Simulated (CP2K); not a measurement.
# GeF2 (SMILES [F][Ge][F]): PM6

What is the energy difference between two shapes of GeF2 at PM6? Input form: an ASE script.

Program for the calculation: CP2K 2026.2.

**What is known from experiment.**

Gas-phase and matrix data for the germanium difluoride molecule, GeF₂

All values here are compiled in reference works and describe the single GeF₂ molecule, not the solid difluoride. The structure is the best established part. Microwave spectroscopy of the gas gives an equilibrium Ge–F bond length of 1.7321 Å [3] and an equilibrium F–Ge–F angle of 97.17° [3] or 97.15° [4]. Being equilibrium parameters, they can be set directly beside a computed energy minimum. The electric dipole moment of the gas-phase molecule is 2.61 D [2].

The electronic origin T₀₀ of the lowest-lying ³B₁ state, measured from the ¹A₁ ground state by electronic spectroscopy of the gas, is 30582.7 cm⁻¹ [5]. It connects the vibrational ground levels of the two states and is neither a vertical excitation energy nor a difference between potential minima.

For the molecule held in a matrix, two sets of stretching wavenumbers are compiled. One places the symmetric stretch ν₁ at 692 cm⁻¹ and the antisymmetric stretch ν₃ at 663 cm⁻¹ [6]; the other has 685 and 655 cm⁻¹ [7]. The sets differ by 7 to 8 cm⁻¹, but in both the symmetric stretch is the higher of the two. The bend ν₂ is given as 263 cm⁻¹ [7], a value that may come from gas-phase work rather than from a matrix. Anharmonicity lowers the observed stretching fundamentals by roughly 1% relative to computed harmonic wavenumbers.

The enthalpy of formation of the gas from the elements at 298 K is −574 ± 20 kJ/mol [1]. An uncertainty of that size, about 0.2 eV per molecule, allows only a coarse check on computed energies.

Sources

[1] a printed reference work, on enthalpies of formation of free radicals
[2] a printed reference work, on electric dipole moments of small molecules
[3] a printed reference work, on gas-phase molecular structures, bond lengths and angles
[4] a printed reference work, on gas-phase structures of small inorganic molecules
[5] a printed reference work, on spectroscopy of triatomic heavy carbene analogs
[6] a printed reference work, on vibrational frequencies of triatomic metal halide molecules
[7] a printed reference work, on vibrational frequencies of triatomic metal halides

This is context; the session makes no direct comparison.

## Step 1: Starting point

The species is GeF2 (3 atoms), meant as a singlet with charge 0. As SMILES, `[F][Ge][F]`. The shape is that of a PBE0-D4/def2-TZVP optimisation.

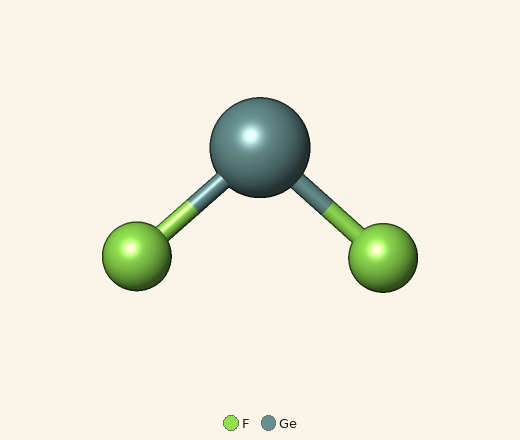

The structure, seen from a chosen angle (fluorine green, germanium teal).

## Step 2: Energy and gradient at PM6

molecule.xyz

```xyz
3

F     -0.675900    -1.101800    -0.497500
Ge     0.637500    -0.295200     0.320200
F      0.027600     1.332100     0.164100
```

run.py

```python
import numpy as np
from ase.io import read
from ase.calculators.cp2k import CP2K

atoms = read("molecule.xyz")
atoms.set_cell([17.3, 18.4, 16.8])
atoms.center()
cp2k_input = """
&FORCE_EVAL
 METHOD QUICKSTEP
 &DFT
  ! Quickstep
  &QS
   METHOD PM6
   EPS_DEFAULT 1.0E-10
   &SE
    &COULOMB
     CUTOFF [angstrom] 50
     RC_RANGE [angstrom] 0
    &END COULOMB
    &EXCHANGE
     CUTOFF [angstrom] 50
     RC_RANGE [angstrom] 0
    &END EXCHANGE
   &END SE
  &END QS
  ! no periodic images
  &POISSON
   PERIODIC NONE
   POISSON_SOLVER ANALYTIC
  &END POISSON
  &SCF
   SCF_GUESS ATOMIC
   EPS_SCF 1.0E-06
   MAX_SCF 40
   &OT
    MINIMIZER CG
    PRECONDITIONER FULL_SINGLE_INVERSE
   &END OT
   &OUTER_SCF
    EPS_SCF 1.0E-06
    MAX_SCF 10
   &END OUTER_SCF
  &END SCF
  &PRINT
   &MOMENTS
    PERIODIC F
    REFERENCE COM
    MAX_MOMENT 1
   &END MOMENTS
   &MO_CUBES
    NLUMO 5
    NHOMO -1
    WRITE_CUBE F
   &END MO_CUBES
   &HIRSHFELD OFF
   &END HIRSHFELD
  &END PRINT
 &END DFT
 &SUBSYS
 &END SUBSYS
&END FORCE_EVAL
"""
cp2k = CP2K(command="cp2k.psmp -s", label="qs", inp=cp2k_input, basis_set=None, basis_set_file=None, potential_file=None, pseudo_potential=None, xc=None, cutoff=None, max_scf=None, charge=None, uks=False,
            force_eval_method=None, print_level="LOW", poisson_solver=None, stress_tensor=False)
atoms.calc = cp2k
e = atoms.get_potential_energy()
f = atoms.get_forces()
print(f"energy = {e:.6f} eV")
print("forces (eV/angstrom):")
for s, v in zip(atoms.get_chemical_symbols(), f):
    print(f"{s:2s} {v[0]:10.5f} {v[1]:10.5f} {v[2]:10.5f}")
```

Command:

```
$ OMP_NUM_THREADS=1 python run.py
```

Log:

```text
energy = -1024.200338 eV
forces (eV/angstrom):
F    -0.11647   -0.12958   -0.07900
Ge    0.14026   -0.05891    0.07113
F    -0.02379    0.18848    0.00787
```

qs.out:

```text
CP2K| version string:                                       CP2K version 2026.2
 CP2K| Input file name                                                    qs.inp

 GLOBAL| Basis set file name                                           BASIS_SET
 GLOBAL| Potential file name                                           POTENTIAL
 GLOBAL| Coordinate file name                                      __STD_INPUT__
 GLOBAL| Method name                                                        CP2K
 GLOBAL| Project name                                                         qs
 GLOBAL| Run type                                                   ENERGY_FORCE
 GLOBAL| FFT library                                                       FFTW3
 GLOBAL| Diagonalization library                                       ScaLAPACK
 GLOBAL| Global print level                                                  LOW
 GLOBAL| Total number of message passing processes                             1
 GLOBAL| Number of threads for this process                                    1
 GLOBAL| CPU model name           Intel(R) Xeon(R) Platinum 8259CL CPU @ 2.50GHz

 GENERATE|  Preliminary Number of Bonds generated:                             0
 GENERATE|  Achieved consistency in connectivity generation.

 *** WARNING in qs_kind_types.F:2264 :: Information provided in the input ***
 *** file regarding BASIS for KIND <F> will be ignored!                   ***

 *** WARNING in qs_kind_types.F:2264 :: Information provided in the input ***
 *** file regarding BASIS for KIND <Ge> will be ignored!                  ***

                                   2008 - 2015

 SEMIEMPIRICAL|                             Coulomb Integral cutoff/taper values
 SEMIEMPIRICAL| Cutoff [a.u.]                                             94.486
 SEMIEMPIRICAL| Taper  [a.u.]                                             94.486
 SEMIEMPIRICAL| Range  [a.u.]                                              0.000

 SEMIEMPIRICAL|                            Exchange Integral cutoff/taper values
 SEMIEMPIRICAL| Cutoff [a.u.]                                             94.486
 SEMIEMPIRICAL| Taper  [a.u.]                                             94.486
 SEMIEMPIRICAL| Range  [a.u.]                                              0.000

 TOTAL NUMBERS AND MAXIMUM NUMBERS

  Total number of            - Atomic kinds:                                   2
                             - Atoms:                                          3
                             - Shell sets:                                     6
                             - Shells:                                         6
                             - Primitive Cartesian functions:                 36
                             - Cartesian basis functions:                     12
                             - Spherical basis functions:                     12

  Maximum angular momentum of the orbital basis functions:                     1

 SCF PARAMETERS         Density guess:                                    ATOMIC
                        --------------------------------------------------------
                        max_scf:                                              40
                        max_scf_history:                                       0
                        max_diis:                                              4
                        --------------------------------------------------------
                        eps_scf:                                        1.00E-06
                        eps_scf_history:                                0.00E+00
                        eps_diis:                                       0.00E+00
                        eps_eigval:                                     1.00E-05
                        --------------------------------------------------------
                        level_shift [a.u.]:                             0.000000
                        --------------------------------------------------------
                        Outer loop SCF in use
                        No variables optimised in outer loop
                        eps_scf                                         1.00E-06
                        max_scf                                               10
                        No outer loop optimization
                        step_size                                       5.00E-01

 Extrapolation method: initial_guess

 Number of electrons:                                                         18
 Number of occupied orbitals:                                                  9
 Number of molecular orbitals:                                                 9

 Number of orbital functions:                                                 12
 Number of independent orbital functions:                                     12

 SCF WAVEFUNCTION OPTIMIZATION

  ----------------------------------- OT ---------------------------------------
  Minimizer      : CG                  : conjugate gradient
  Preconditioner : FULL_SINGLE_INVERSE : inversion of
                                         H + eS - 2*(Sc)(c^T*H*c+const)(Sc)^T
  Precond_solver : DEFAULT
  Line search    : 2PNT                : 2 energies, one gradient
  stepsize       :    0.08000000                  energy_gap     :    0.08000000
  eps_taylor     :   0.10000E-15                  max_taylor     :             4
  ----------------------------------- OT ---------------------------------------

  Step     Update method      Time    Convergence         Total energy    Change
  ------------------------------------------------------------------------------
     1 OT CG       0.80E-01    0.0     0.49096251       -36.3776552349 -3.64E+01
     - OT LS       0.45E-01    0.0                      -36.6136876003
     2 OT CG       0.45E-01    0.0     0.26418788       -36.9652420554 -5.88E-01
     - OT LS       0.14E+00    0.0                      -37.2415011778
     3 OT CG       0.14E+00    0.0     0.30276288       -37.2584564981 -2.93E-01
     - OT LS       0.26E-01    0.0                      -36.4156192415
     4 OT CG       0.26E-01    0.0     0.23925568       -37.2913271067 -3.29E-02
     - OT LS       0.74E-01    0.0                      -37.4224658438
     5 OT CG       0.74E-01    0.0     0.16435615       -37.5000966306 -2.09E-01
     - OT LS       0.56E-01    0.0                      -37.5615660406
     6 OT CG       0.56E-01    0.0     0.10381289       -37.5681292292 -6.80E-02
     - OT LS       0.55E-01    0.0                      -37.6002123292
     7 OT CG       0.55E-01    0.0     0.06101227       -37.6002177906 -3.21E-02
     - OT LS       0.11E+00    0.0                      -37.6166214967
     8 OT CG       0.11E+00    0.0     0.04097945       -37.6208842606 -2.07E-02
     - OT LS       0.14E+00    0.0                      -37.6320871531
     9 OT CG       0.14E+00    0.0     0.03332838       -37.6327604869 -1.19E-02
     - OT LS       0.54E-01    0.0                      -37.6281584432
    10 OT CG       0.54E-01    0.0     0.01241112       -37.6360403415 -3.28E-03
     - OT LS       0.22E+00    0.0                      -37.6368421832
    11 OT CG       0.22E+00    0.0     0.00935270       -37.6380111577 -1.97E-03
     - OT LS       0.83E-01    0.0                      -37.6373552943
    12 OT CG       0.83E-01    0.0     0.00643438       -37.6384327442 -4.22E-04
     - OT LS       0.75E-01    0.0                      -37.6385993363
    13 OT CG       0.75E-01    0.0     0.00297727       -37.6386010173 -1.68E-04
     - OT LS       0.96E-01    0.0                      -37.6386449538
    14 OT CG       0.96E-01    0.0     0.00176228       -37.6386470903 -4.61E-05
[... 19 lines of this table left out ...]
    24 OT CG       0.16E+00    0.0     0.00001703       -37.6386715118 -6.46E-09
     - OT LS       0.60E-01    0.0                      -37.6386715102
    25 OT CG       0.60E-01    0.0     0.00000958       -37.6386715128 -9.37E-10
     - OT LS       0.91E-01    0.0                      -37.6386715132
    26 OT CG       0.91E-01    0.0     0.00000465       -37.6386715132 -4.49E-10
     - OT LS       0.12E+00    0.0                      -37.6386715133
    27 OT CG       0.12E+00    0.0     0.00000388       -37.6386715133 -1.39E-10
     - OT LS       0.62E-01    0.0                      -37.6386715134
    28 OT CG       0.62E-01    0.0     0.00000155       -37.6386715134 -5.02E-11
     - OT LS       0.14E+00    0.0                      -37.6386715134
    29 OT CG       0.14E+00    0.0     0.00000111       -37.6386715134 -1.82E-11
     - OT LS       0.56E-01    0.0                      -37.6386715134
    30 OT CG       0.56E-01    0.0     0.00000056       -37.6386715134 -3.74E-12

  *** SCF run converged in    30 steps ***

  Core-core repulsion energy [eV]:                            600.00877811848181
  Core Hamiltonian energy [eV]:                             -1758.17396718255077
  Two-electron integral energy [eV]:                          267.92970132327844
  Electronic energy [eV]:                                   -1624.20911652091149

  Total energy [eV]:                                        -1024.20033840242968

  Atomic reference energy [eV]:                              1018.50714975029030
  Heat of formation [kcal/mol]:                              -131.28805963061231

  outer SCF iter =    1 RMS gradient =   0.56E-06 energy =        -37.6386715134
  outer SCF loop converged in   1 iterations or   59 steps

 SE_DIPOLE| Dipole type                                             non-periodic
 SE_DIPOLE| Moment [a.u.]          -1.30944621       0.55884072      -0.66298246
 SE_DIPOLE| Moment [Debye]         -3.32827995       1.42043128      -1.68513318
 SE_DIPOLE| Derivative [a.u.]       0.00000000       0.00000000       0.00000000

 *** WARNING in qs_scf_post_se.F:140 :: Printing of MO cube files not ***
 *** implemented for Semi-Empirical method.                           ***

 ENERGY| Total FORCE_EVAL ( QS ) energy [hartree]            -37.638671513418778

 -------------------------------------------------------------------------------
 -                                                                             -
 -                                T I M I N G                                  -
 -                                                                             -
 -------------------------------------------------------------------------------
 SUBROUTINE                       CALLS  ASD         SELF TIME        TOTAL TIME
                                MAXIMUM       AVERAGE  MAXIMUM  AVERAGE  MAXIMUM
 CP2K                                 1  1.0    0.122    0.122    0.873    0.873
 qs_forces                            1  2.0    0.000    0.000    0.726    0.726
 qs_energies                          1  3.0    0.000    0.000    0.722    0.722
 scf_env_do_scf                       1  4.0    0.000    0.000    0.716    0.716
 scf_env_do_scf_inner_loop           59  5.0    0.005    0.005    0.705    0.705
 qs_scf_new_mos                      59  6.0    0.001    0.001    0.644    0.644
 qs_scf_loop_do_ot                   59  7.0    0.000    0.000    0.643    0.643
 ot_scf_mini                         59  8.0    0.001    0.001    0.601    0.601
 dbcsr_multiply_generic             808 11.0    0.033    0.033    0.551    0.551
 ot_mini                             59  9.0    0.000    0.000    0.298    0.298
 qs_ot_get_derivative                30 10.0    0.000    0.000    0.269    0.269
 make_m2s                          1616 12.0    0.018    0.018    0.266    0.266
 qs_ot_get_p                         60  9.0    0.000    0.000    0.221    0.221
 qs_ot_get_derivative_diag           29 11.0    0.001    0.001    0.204    0.204
 make_images                       1616 13.0    0.034    0.034    0.162    0.162
 -------------------------------------------------------------------------------

 -------------------------------------------------------------------------------
```

It took 3.3 s on 1 thread of Intel Xeon Platinum 8259CL at 2.50GHz (Skylake/Cascade Lake), shared host; peak memory 0.19 GiB.

[end of part 1 of 2]
